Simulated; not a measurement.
**PO (Phosphorus monoxide): levels of theory compared**

We compute a comparison of 6 runs (UHF/STO-3G, U-r2SCAN0/STO-3G, U-revPBE/STO-3G, UBHLYP/STO-3G, UMP2/STO-3G, UCCSDT(Q)/STO-3G) of PO (Phosphorus monoxide). 

Program for the calculation: unnamed code.

48 further runs of the same task are left out: 7 that didn't finish, 41 set aside as unsound or not needed.

**Experimental background.**

Q: How long is the bond?
A: Ultraviolet spectroscopy gives an equilibrium length $r_e = 1.4759$ Å [6]. An older compiled distance is $147.4$ pm [5]. Another old value, $1.449$ Å [4], is too short: it disagrees with the rotational constant below, whereas $1.4759$ Å fits it.

Q: What is the rotational constant?
A: For $^{31}\mathrm{P}^{16}\mathrm{O}$ in its $X\,^2\Pi$ ground state, the compiled $B_e$ is $0.7337$ cm$^{-1}$ [1].

Q: How far is the ground state split?
A: The two components of $X\,^2\Pi$ lie $223.8$ cm$^{-1}$ apart, an old value read from the heads of electronic bands [8].

Q: How strongly does PO bind an electron?
A: Compiled electron affinities of the neutral radical are $1.092$ eV [3] and $1.11$ eV [2], the latter being the older value. Spin-orbit coupling lowers neutral PO by half the doublet splitting, so a calculation without it overestimates the affinity by roughly $0.01$ eV on this account.

Q: How strong is the bond?
A: The compiled bond energy is $141$ kcal/mol [7]. Zero-point vibration takes up roughly $2$ kcal/mol of the well depth, so a static calculation should give a larger figure than a dissociation energy counted from the lowest vibrational level.

Sources

[1] a printed reference work, on spectroscopic constants of diatomic molecules
[2] a printed reference work, on molecular dipole moments, polarizabilities and electron affinities
[3] a printed reference work, on electron affinities of atoms and small molecules
[4] a printed reference work, on dissociation energies and lengths of chemical bonds
[5] a printed reference work, on bond energies and lengths of gaseous monoxides
[6] a printed reference work, on gas-phase molecular structures of inorganic molecules
[7] a printed reference work, on lone pairs, electronegativity and diatomic bond energies
[8] a printed reference work, on spectroscopic constants of diatomic molecules

The runs below aren't set against these values.

## Step 1: The structure to begin with

PO: 2 atoms, total charge 0, spin state doublet. SMILES: `O=[P]`. The P2–O1 distance was set to 3.638 Å, away from the relaxed value.

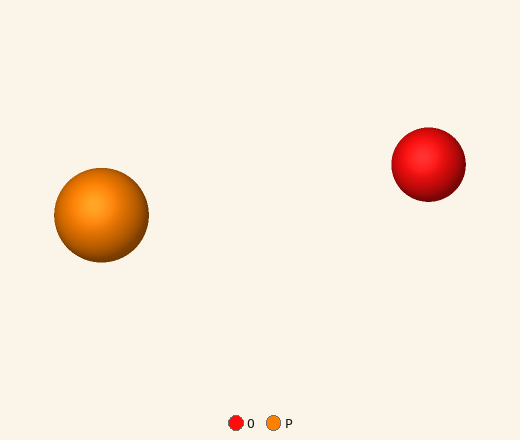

The structure, seen from a chosen angle (oxygen red, phosphorus orange).

## Step 2: The energy at UHF/STO-3G (run 1)

molecule.yaml reads:

```yaml
crystal:
  periodic: [false, false, false]
  atoms:
    - {symbol: O, position_ang: [0.000000, 0.000000, -2.182610]}
    - {symbol: P, position_ang: [0.000000, 0.000000, 1.455090]}
basis:
  gaussian: {orbitals: STO-3G}
magnetization: {spin_polarized: true, initial_magnetization: 1}
hamiltonian: {xc: hf}
accuracy: high
```

Launch:

```
$ dft run molecule.yaml --threads 1 --pin off --max-ram 2610MiB --events-out events.jsonl --progress --plain --runs-dir runs
```

Log:

```text
Warning: RAYON_NUM_THREADS=1 ignored (pool sized by the plan → 1); use --threads N
Functional definition: HF
  name "HF"
  exchange = exact_x
  correlation = 0
204 factors; integrals over basis functions are off by at most 3.8e-9 eV
mean field evaluation 1: about -11125.4531 eV, gradient 6.6e0 eV
mean field evaluation 2: about -11125.4544 eV, gradient 6.6e0 eV
mean field evaluation 4: about -11124.8404 eV, gradient 1.0e1 eV
mean field evaluation 8: about -11164.4243 eV, gradient 1.5e1 eV
mean field evaluation 16: about -11168.3170 eV, gradient 2.7e0 eV
mean field evaluation 32: about -11172.0597 eV, gradient 9.5e-8 eV
mean field evaluation 64: about -11174.9795 eV, gradient 3.4e-3 eV
mean field evaluation 96: about -11125.4531 eV, gradient 6.6e0 eV
mean field -11174.98119439 eV, -410.6729842195 hartree, gradient 8.7e-9 eV, S^2 2.749436; 7 other end points of the search recorded, 0 dependent functions left out
reference -11174.98119439 eV, -410.6729842195 hartree; 12, 11 occupied and 2, 3 virtual orbitals, 204 factors
Total energy: -11174.98119439 eV, -410.6729842195 hartree
```

Run time: 0.28 s. Hardware: 1 thread of Intel Xeon Platinum 8375C at 2.90GHz (Ice Lake), shared host.

## Step 3: The energy at U-r2SCAN0/STO-3G (run 2)

run.yaml reads:

```yaml
crystal:
  periodic: [false, false, false]
  atoms:
    - {symbol: O, position_ang: [0.000000, 0.000000, -2.182610]}
    - {symbol: P, position_ang: [0.000000, 0.000000, 1.455090]}
basis:
  gaussian:
    orbitals: STO-3G
accuracy: high
magnetization:
  spin_polarized: true
  initial_magnetization: 1
hamiltonian:
  xc: {name: r2SCAN0}
```

Launch:

```
$ dft run run.yaml --threads 1 --pin off --max-ram 2610MiB --events-out events.jsonl --progress --plain --runs-dir runs
```

Log, cut to the lines that bear on the results:

```text
Warning: RAYON_NUM_THREADS=1 ignored (pool sized by the plan → 1); use --threads N
Functional definition: r2SCAN0
  name "r2SCAN0"
[...]
204 factors; integrals over basis functions are off by at most 3.8e-9 eV
[...]
mean field -11194.30080151 eV, -411.3829666858 hartree, gradient 2.4e-9 eV, S^2 2.747371; 6 other end points of the search recorded, 0 dependent functions left out
reference -11194.30080184 eV, -411.3829666979 hartree; 12, 11 occupied and 2, 3 virtual orbitals, 204 factors
Total energy: -11194.30080184 eV, -411.3829666979 hartree
```

Wall time 26 s (1 thread of Intel Xeon Platinum 8375C at 2.90GHz (Ice Lake), shared host); peak memory 0.18 GiB.

Run 3 isn't shown in full; the table further down has it.

## Step 4: A single-point energy at UBHLYP/STO-3G (run 4)

run.yaml reads:

```yaml
basis:
  gaussian:
    orbitals: STO-3G
crystal:
  periodic: [false, false, false]
  atoms:
    - symbol: O
      position_ang: [0.000000, 0.000000, -2.182610]
    - symbol: P
      position_ang: [0.000000, 0.000000, 1.455090]
accuracy: high
hamiltonian:
  xc: {name: BHLYP}
magnetization:
  spin_polarized: true
  initial_magnetization: 1
```

Launch:

```
$ dft run run.yaml --threads 1 --pin off --max-ram 2610MiB --events-out events.jsonl --progress --plain --runs-dir runs
```

Log:

```text
Warning: RAYON_NUM_THREADS=1 ignored (pool sized by the plan → 1); use --threads N
Functional definition: BHLYP
  name "BHLYP"
  parameter a = 0.5
  exchange = (1 - a)*b88_x + a*exact_x
  correlation = lyp_c
204 factors; integrals over basis functions are off by at most 3.8e-9 eV
mean field evaluation 1: about -11146.9999 eV, gradient 8.0e0 eV
mean field evaluation 2: about -11066.3569 eV, gradient 3.9e0 eV
mean field evaluation 4: about -11146.0463 eV, gradient 1.3e1 eV
mean field evaluation 8: about -11189.0890 eV, gradient 2.9e0 eV
mean field evaluation 16: about -11193.1736 eV, gradient 2.2e-1 eV
mean field evaluation 32: about -11193.1797 eV, gradient 3.6e-4 eV
mean field -11195.17020516 eV, -411.4149166807 hartree, gradient 2.9e-8 eV, S^2 2.748183; 2 other end points of the search recorded, 0 dependent functions left out
reference -11195.17021960 eV, -411.4149172113 hartree; 12, 11 occupied and 2, 3 virtual orbitals, 204 factors
Total energy: -11195.17021960 eV, -411.4149172113 hartree
```

Wall time 5.1 s (1 thread of Intel Xeon Platinum 8375C at 2.90GHz (Ice Lake), shared host); peak memory 0.12 GiB.

Run 5 isn't shown in full; the table further down has it.

## Step 5: The energy at UCCSDT(Q)/STO-3G (run 6)

run.yaml reads:

```yaml
crystal:
  periodic: [false, false, false]
  atoms:
    - symbol: O
      position_ang: [0.000000, 0.000000, -2.182610]
    - symbol: P
      position_ang: [0.000000, 0.000000, 1.455090]
basis:
  gaussian:
    orbitals: STO-3G
magnetization:
  spin_polarized: true
  initial_magnetization: 1
correlation:
  method: ccsdt_q
  frozen_orbitals: {O: 1, P: 5}
accuracy: high
scf:
  omitted_lower_state_checks: [cluster_reference, increment]
```

Launch:

```
$ dft run run.yaml --threads 1 --pin off --max-ram 2610MiB --events-out events.jsonl --progress --plain --runs-dir runs
```

Log:

```text
Warning: RAYON_NUM_THREADS=1 ignored (pool sized by the plan → 1); use --threads N
[... 16 lines left out ...]
6 core orbitals not correlated: weight in the atoms' cores, before any rotation towards them, 1.000 or more for the frozen orbitals, at most 0.000 for the correlated occupied ones
[... 102 lines left out ...]
Total energy: -11174.98286092 eV, -410.6730454633 hartree
Checks for a lower state left out: cluster_reference, increment
```

Run time: 1.9 s. Hardware: 1 thread of Intel Xeon Platinum 8375C at 2.90GHz (Ice Lake), shared host.

## Step 6: Overview of the runs

```
run             level  frozen core orbitals  energy (Eh)   ⟨S²⟩  wall time
  1        UHF/STO-3G                     –  -410.672984  2.749     0.28 s
  2  U-r2SCAN0/STO-3G                     –  -411.382967  2.747       26 s
  3   U-revPBE/STO-3G                     –  -411.305235  2.727      2.5 s
  4     UBHLYP/STO-3G                     –  -411.414917  2.748      5.1 s
  5       UMP2/STO-3G                     6  -410.672999  2.749     0.38 s
  6  UCCSDT(Q)/STO-3G                     6  -410.673045  2.749      1.9 s
```

## Step 7: Summary of results

| quantity | value |
| --- | --- |
| run 6: total energy | -410.67305 Eh |
| run 6: correlation energy (6 core orbitals frozen) | -0.1 mEh |
| run 6: ⟨S²⟩ of the reference determinant | 2.749 |
| run 6: T1 diagnostic | 0.002 |

**Reading.** Below the UHF energy at the same shape and in the same basis (STO-3G): UMP2 -0.0 mEh; UCCSDT(Q) -0.1 mEh. Totals of different functionals can't be ranked against each other. In runs 1, 2, 3, 4, 5, 6 the basis is minimal, so the values are rough. Spin contamination of the reference: run 1 ⟨S²⟩ = 2.75, run 5 ⟨S²⟩ = 2.75, run 6 ⟨S²⟩ = 2.75, run 4 ⟨S²⟩ = 2.75, run 2 ⟨S²⟩ = 2.75, run 3 ⟨S²⟩ = 2.73. Where it is this large, the reference is a mixture of spin states, and values that rest on it are in doubt. All runs together took 36 s, the longest 26 s.
